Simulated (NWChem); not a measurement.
**One shape, several levels: SOF2 (thionyl fluoride)**

We compute a comparison of 6 runs (HF/3-21G, wB97X/6-31G, wB97X/cc-pVDZ, B3LYP/6-31G*, TPSS/cc-pVTZ, MP2/6-31G*) of SOF2 (thionyl fluoride). 

The results are computed with NWChem 7.3.0.

**Experimental background.**

Rotational spectroscopy of the gas gives, in the A-reduction, $A = 8614.8$ MHz, $B = 8356.95$ MHz and $C = 4952.94$ MHz, as compiled in a reference work [4]. These constants include vibrational averaging, which usually leaves them a few tenths of a percent below those of the static equilibrium structure. That difference far exceeds the last digits quoted, so a calculation without vibrational corrections should not be judged by them.

The molecule is pyramidal, with sulfur at the apex. Compiled bond lengths are $141.2$ pm for S–O [1] and $1.585 \pm 0.005$ Å for S–F [2]. The F–S–O angle is $106.8^\circ$ [1] and the F–S–F angle $92.8 \pm 1^\circ$ [2]. A rigid molecule built from these four values, with the most abundant isotopes, reproduces the three rotational constants to roughly $0.1\,\%$. This shows that the figures are mutually consistent, but not that they are independent.

The total dipole moment is $1.63$ D, also a compiled value [3]. By symmetry it lies in the mirror plane that contains the S–O bond.

The F 1s binding energy depends most on an outside calibration. Gas-phase photoelectron spectroscopy with Mg K$\alpha$ radiation puts it at $693.6$ eV, on a scale where F 1s of CHF$_3$ lies at $694.4$ eV [5]. Any revision of that reference moves the value equally. A Hartree–Fock orbital energy omits the relaxation around the core hole and so overestimates the binding energy.

Sources

[1] a printed reference work, on bond angles and electron pair repulsion in molecules
[2] a printed reference work, on bond lengths and angles of inorganic molecules
[3] a printed reference work, on dielectric and dipole properties of inorganic substances
[4] a printed reference work, on rotational and centrifugal distortion constants of asymmetric rotors
[5] a printed reference work, on fluorine core-level binding energies from photoelectron spectroscopy

The runs below aren't set against these values.

### 1 The system as given

SOF2: 4 atoms, total charge 0, spin state singlet. SMILES: `O=S(F)F`. The shape is that of a PBE0-D4/def2-TZVP optimisation.

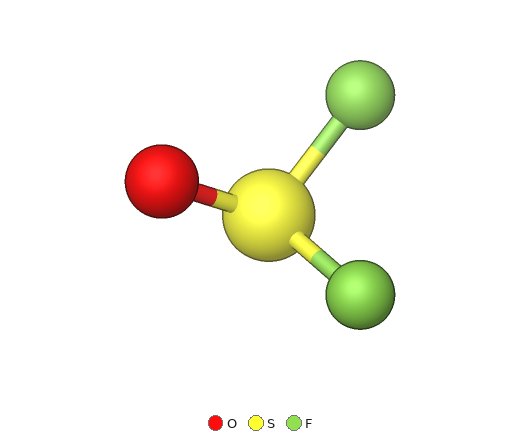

Viewed from a chosen angle; oxygen red, sulfur yellow, fluorine green.

### 2 Energy and gradient at HF/3-21G (run 1)

run.py

```python
from ase import Atoms
from ase.calculators.nwchem import NWChem

molecule = Atoms('OSFF', positions=[
    [0.932400, 0.066600, -1.017800],
    [-0.151300, -0.426200, -0.245700],
    [-1.124400, 0.804200, 0.000400],
    [0.343300, -0.444600, 1.263100],
])

calc = NWChem(
    label='calc',
    theory='scf',
    memory='2200 mb',
    basis='3-21G',
    basispar='spherical bse',
    scf={'nopen': '0', 'rhf': None, 'thresh': '1e-08', 'maxiter': '80', 'print': 'low'},
)
molecule.calc = calc

forces = molecule.get_forces()
e = molecule.get_potential_energy()
print(f"E = {e:.6f} eV")
print("forces (eV/A):")
for s, f in zip(molecule.symbols, forces):
    print(f"{s:2s} {f[0]:10.5f} {f[1]:10.5f} {f[2]:10.5f}")
```

Run with:

```
$ export ASE_NWCHEM_COMMAND="nwchem PREFIX.nwi > PREFIX.nwo"
$ python run.py
```

Log:

```text
E = -18167.219059 eV
forces (eV/A):
O     6.22490    2.88833   -4.37879
S    -5.61390   -4.69437    1.88395
F    -1.20868    1.67194    0.47041
F     0.59773    0.13411    2.02444
```

The calculator wrote calc.nwi:

```
title "calc"

permanent_dir calc

scratch_dir calc

start calc

geometry units angstrom nocenter noautosym noautoz
  O  9.3240000000000001e-01 6.6600000000000006e-02 -1.0178000000000000e+00
  S  -1.5129999999999999e-01 -4.2620000000000002e-01 -2.4570000000000000e-01
  F  -1.1244000000000001e+00 8.0420000000000003e-01 4.0000000000000002e-04
  F  3.4329999999999999e-01 -4.4460000000000000e-01 1.2630999999999999e+00
end

memory 2200 mb

basis spherical bse noprint
   * library 3-21G
end

scf
  nopen 0
  rhf
  thresh 1e-08
  maxiter 80
  print low
end

task scf gradient
```

calc.nwo:

```text
Northwest Computational Chemistry Package (NWChem) 7.3.0
             --------------------------------------------------------

           Job information
           ---------------

    nwchem branch   = 7.3.0
    use scalapack   = T
    input           = calc.nwi
    prefix          = calc.
    data base       = calc/calc.db
    status          = startup
    nproc           =        1

           Memory information
           ------------------

    heap     =     72089594 doubles =      550.0 Mbytes
    stack    =     72089599 doubles =      550.0 Mbytes
    global   =    144179200 doubles =     1100.0 Mbytes (distinct from heap & stack)
    total    =    288358393 doubles =     2200.0 Mbytes
    verify   = yes
    hardfail = no

           Directory information
           ---------------------

  0 permanent = calc
  0 scratch   = calc

                                NWChem Input Module
                                -------------------

                                       calc
                                       ----

[... 24 lines left out ...]
            Nuclear Dipole moment (a.u.)
[... 41 lines left out ...]
                                       calc

  ao basis        = "ao basis"
  functions       =    40
  atoms           =     4
  closed shells   =    21
  open shells     =     0
  charge          =   0.00
  wavefunction    = RHF
  input vectors   = atomic
  output vectors  = calc/calc.movecs
  use symmetry    = F
  symmetry adapt  = F

 Forming initial guess at       0.0s

 Starting SCF solution at       0.1s

       Final RHF  results
       ------------------

         Total SCF energy =   -667.632991663756
      One-electron energy =  -1310.849393392500
      Two-electron energy =    449.286870548744
 Nuclear repulsion energy =    193.929531180000

        Time for solution =      0.9s

                              NWChem Gradients Module
                              -----------------------

                         RHF ENERGY GRADIENTS

    atom               coordinates                        gradient
                 x          y          z           x          y          z
   1 O       1.761981   0.125856  -1.923363   -0.121055  -0.056169   0.085154
   2 S      -0.285916  -0.805401  -0.464306    0.109173   0.091291  -0.036637
   3 F      -2.124808   1.519718   0.000756    0.023505  -0.032514  -0.009148
   4 F       0.648743  -0.840172   2.386913   -0.011624  -0.002608  -0.039369

 Task  times  cpu:        1.3s     wall:        1.3s
 Total times  cpu:        1.4s     wall:        1.4s
```

Wall time 2.8 s (1 thread of Intel Xeon, shared host); peak memory 0.099 GiB.

### 3 Energy and forces at wB97X/6-31G (run 2)

work.nw

```
start work
title "F2OS wB97X"
memory 2200 mb

geometry units angstroms noautosym nocenter noautoz
  O        0.932400       0.066600      -1.017800
  S       -0.151300      -0.426200      -0.245700
  F       -1.124400       0.804200       0.000400
  F        0.343300      -0.444600       1.263100
end

basis spherical bse
  * library 6-31G
end

dft
  xc wb97x
  grid xfine
  convergence energy 1e-08
  maxiter 100
  mulliken
end

task dft gradient
```

Run with:

```
$ nwchem work.nw > work.out
```

Log:

```text
[...]
          Wavefunction type:  closed shell.
          No. of atoms     :     4
          No. of electrons :    42
[...]
          Charge           :     0
          Spin multiplicity:     1
[...]
          AO basis - number of functions:    40
[...]
              XC Information
              --------------
                       wb97x  Method XC Functional
                     Hartree-Fock (Exact) Exchange  1.000
                         wb97x Exchange Functional  1.000
                      wb97x Correlation Functional  1.000
[...]
 d= 0,ls=0.0,diis     1   -672.5297875548 -8.66D+02  4.91D-02  1.31D+00     2.0
[...]
 d= 0,ls=0.0,diis    10   -672.7220705927 -4.36D-10  5.34D-07  3.56D-10    18.7
         Total DFT energy =     -672.722070592655
      One electron energy =    -1314.482966626355
           Coulomb energy =      503.071419757604
    Exchange-Corr. energy =      -55.240054903903
 Nuclear repulsion energy =      193.929531180000
[...]
      Total Density - Mulliken Population Analysis
     ---------------------------------------------
    Atom       Charge   Shell Charges
 -----------   ------   -------------------------------------------------------
    1 O    8     8.53   2.00  0.94  2.86  1.03  1.71
    2 S   16    14.74   2.00  2.00  5.97  1.50  2.67  0.32  0.29
    3 F    9     9.36   2.00  0.94  3.28  1.05  2.10
    4 F    9     9.36   2.00  0.94  3.28  1.05  2.10
[...]
  wavefunction    = closed shell
[...]
                         DFT ENERGY GRADIENTS
    atom               coordinates                        gradient
                 x          y          z           x          y          z
   1 O       1.761981   0.125856  -1.923363   -0.147296  -0.067672   0.104273
   2 S      -0.285916  -0.805401  -0.464306    0.113816   0.155562   0.021538
   3 F      -2.124808   1.519718   0.000756    0.069015  -0.088430  -0.017935
   4 F       0.648743  -0.840172   2.386913   -0.035534   0.000541  -0.107876
[...]
```

Wall time 23 s (1 thread of Intel Xeon, shared host); peak memory 0.12 GiB.

Runs 3 to 4 aren't shown in full; the table further down has their settings and results.

### 4 Energy and forces at TPSS/cc-pVTZ (run 5)

mol.nw

```
start mol
title "F2OS TPSS"
memory 2200 mb

geometry noautosym nocenter noautoz
  O     0.932400    0.066600   -1.017800
  S    -0.151300   -0.426200   -0.245700
  F    -1.124400    0.804200    0.000400
  F     0.343300   -0.444600    1.263100
end

basis spherical bse
  * library cc-pVTZ
end

dft
  xc xtpss03 ctpss03
  grid fine
  convergence energy 1e-08
  iterations 100
  mulliken
  print medium
end

task dft gradient
```

Run with:

```
$ nwchem mol.nw > mol.out
```

Log:

```text
[...]
          Wavefunction type:  closed shell.
          No. of atoms     :     4
          No. of electrons :    42
[...]
          Charge           :     0
          Spin multiplicity:     1
[...]
          AO basis - number of functions:   124
[...]
              XC Information
              --------------
                  TPSS metaGGA Exchange Functional  1.000
             TPSS03 metaGGA Correlation Functional  1.000
[...]
 d= 0,ls=0.0,diis     1   -673.0720176232 -8.67D+02  1.26D-02  1.74D+00     8.5
[...]
 d= 0,ls=0.0,diis     8   -673.2547840662 -8.32D-10  4.34D-06  8.13D-07    55.0
         Total DFT energy =     -673.254784066224
      One electron energy =    -1316.606615112443
           Coulomb energy =      504.740585133758
    Exchange-Corr. energy =      -55.318285267540
 Nuclear repulsion energy =      193.929531180000
[...]
      Total Density - Mulliken Population Analysis
     ---------------------------------------------
    Atom       Charge   Shell Charges
 -----------   ------   -------------------------------------------------------
    1 O    8     8.34   1.94  0.26  1.02  0.57  1.28  2.06  1.16  0.00  0.03  0.00
    2 S   16    15.26   2.00  1.86  0.25  1.18  0.50  5.81  0.81  1.71  0.34  0.26  0.44  0.11
    3 F    9     9.20   1.94  0.28  1.07  0.62  1.57  2.36  1.34  0.00  0.01  0.00
    4 F    9     9.20   1.94  0.28  1.07  0.62  1.57  2.36  1.34  0.00  0.01  0.00
[...]
  wavefunction    = closed shell
                         DFT ENERGY GRADIENTS
    atom               coordinates                        gradient
                 x          y          z           x          y          z
   1 O       1.761981   0.125856  -1.923363   -0.030121  -0.013316   0.021852
   2 S      -0.285916  -0.805401  -0.464306    0.022094   0.031889   0.005823
   3 F      -2.124808   1.519718   0.000756    0.016189  -0.019654  -0.003363
   4 F       0.648743  -0.840172   2.386913   -0.008162   0.001081  -0.024312
[...]
```

It took 90 s on 1 thread of Intel Xeon, shared host; peak memory 0.13 GiB.

### 5 Energy and gradient at MP2/6-31G(d) (spherical functions) (run 6)

run.nw

```
start run
title "F2OS"
memory 2200 mb
charge 0
geometry units angstrom noautosym nocenter noautoz
 O      0.932400     0.066600    -1.017800
 S     -0.151300    -0.426200    -0.245700
 F     -1.124400     0.804200     0.000400
 F      0.343300    -0.444600     1.263100
end
basis spherical bse
 O library 6-31G*
 S library 6-31G*
 F library 6-31G*
end
scf
 thresh 1e-08
 maxiter 80
 print low
end
mp2
 freeze core 8
 tight
end
task mp2 gradient
```

Run with:

```
$ nwchem run.nw > run.out
```

Log:

```text
[...]
  functions       =    60
[...]
  wavefunction    = RHF
[...]
         Total SCF energy =   -671.178383834417
      One-electron energy =  -1315.416175929380
      Two-electron energy =    450.308260914963
 Nuclear repulsion energy =    193.929531180000
        Time for solution =      8.7s
[...]
          Total MP2 energy          -671.841050251793
[...]
                         mp2 ENERGY GRADIENTS
    atom               coordinates                        gradient
                 x          y          z           x          y          z
   1 O       1.761981   0.125856  -1.923363   -0.033204  -0.013373   0.025379
   2 S      -0.285916  -0.805401  -0.464306    0.022613   0.032337   0.005667
   3 F      -2.124808   1.519718   0.000756    0.016888  -0.019353  -0.005549
   4 F       0.648743  -0.840172   2.386913   -0.006297   0.000389  -0.025497
[...]
```

Run time: 22 s. Hardware: 1 thread of Intel Xeon, shared host; peak memory 0.15 GiB.

### 6 Overview of the runs

```csv
run,level,iteration cap,module,energy (Eh),largest force (eV/Å),wall time
1,HF/3-21G,80,scf,-667.632992,8.140,2.8 s
2,wB97X/6-31G,100,dft,-672.722071,9.973,23 s
3,wB97X/cc-pVDZ,100,dft,-672.983849,2.456,53 s
4,B3LYP/6-31G* (Cartesian functions),100,dft,-673.041223,2.131,17 s
5,TPSS/cc-pVTZ,100,dft,-673.254784,2.032,90 s
6,MP2/6-31G* (spherical functions),80,mp2,-671.841050,2.256,22 s
```

### 7 Outcome

| quantity | value |
| --- | --- |
| run 6: total energy | -671.84105 Eh |
| run 6: dipole moment (of the density that the program reports) | 1.77 D |
| run 6: correlation energy (8 core orbitals frozen) | -662.7 mEh |
| run 6: largest force on an atom | 2.256 eV/Å |

In words: Over runs 2, 3, 4, 5, 6 the dipole moment (its size) runs from 1.51 D (TPSS/cc-pVTZ) to 2.40 D (wB97X/6-31G). The two ends differ in method and basis. Over runs 2, 3, 4, 5 the HOMO–LUMO gap runs from 6.18 eV (TPSS/cc-pVTZ) to 13.36 eV (wB97X/cc-pVDZ). Totals of different functionals can't be ranked against each other. All runs together took 3.5 min, the longest 90 s.
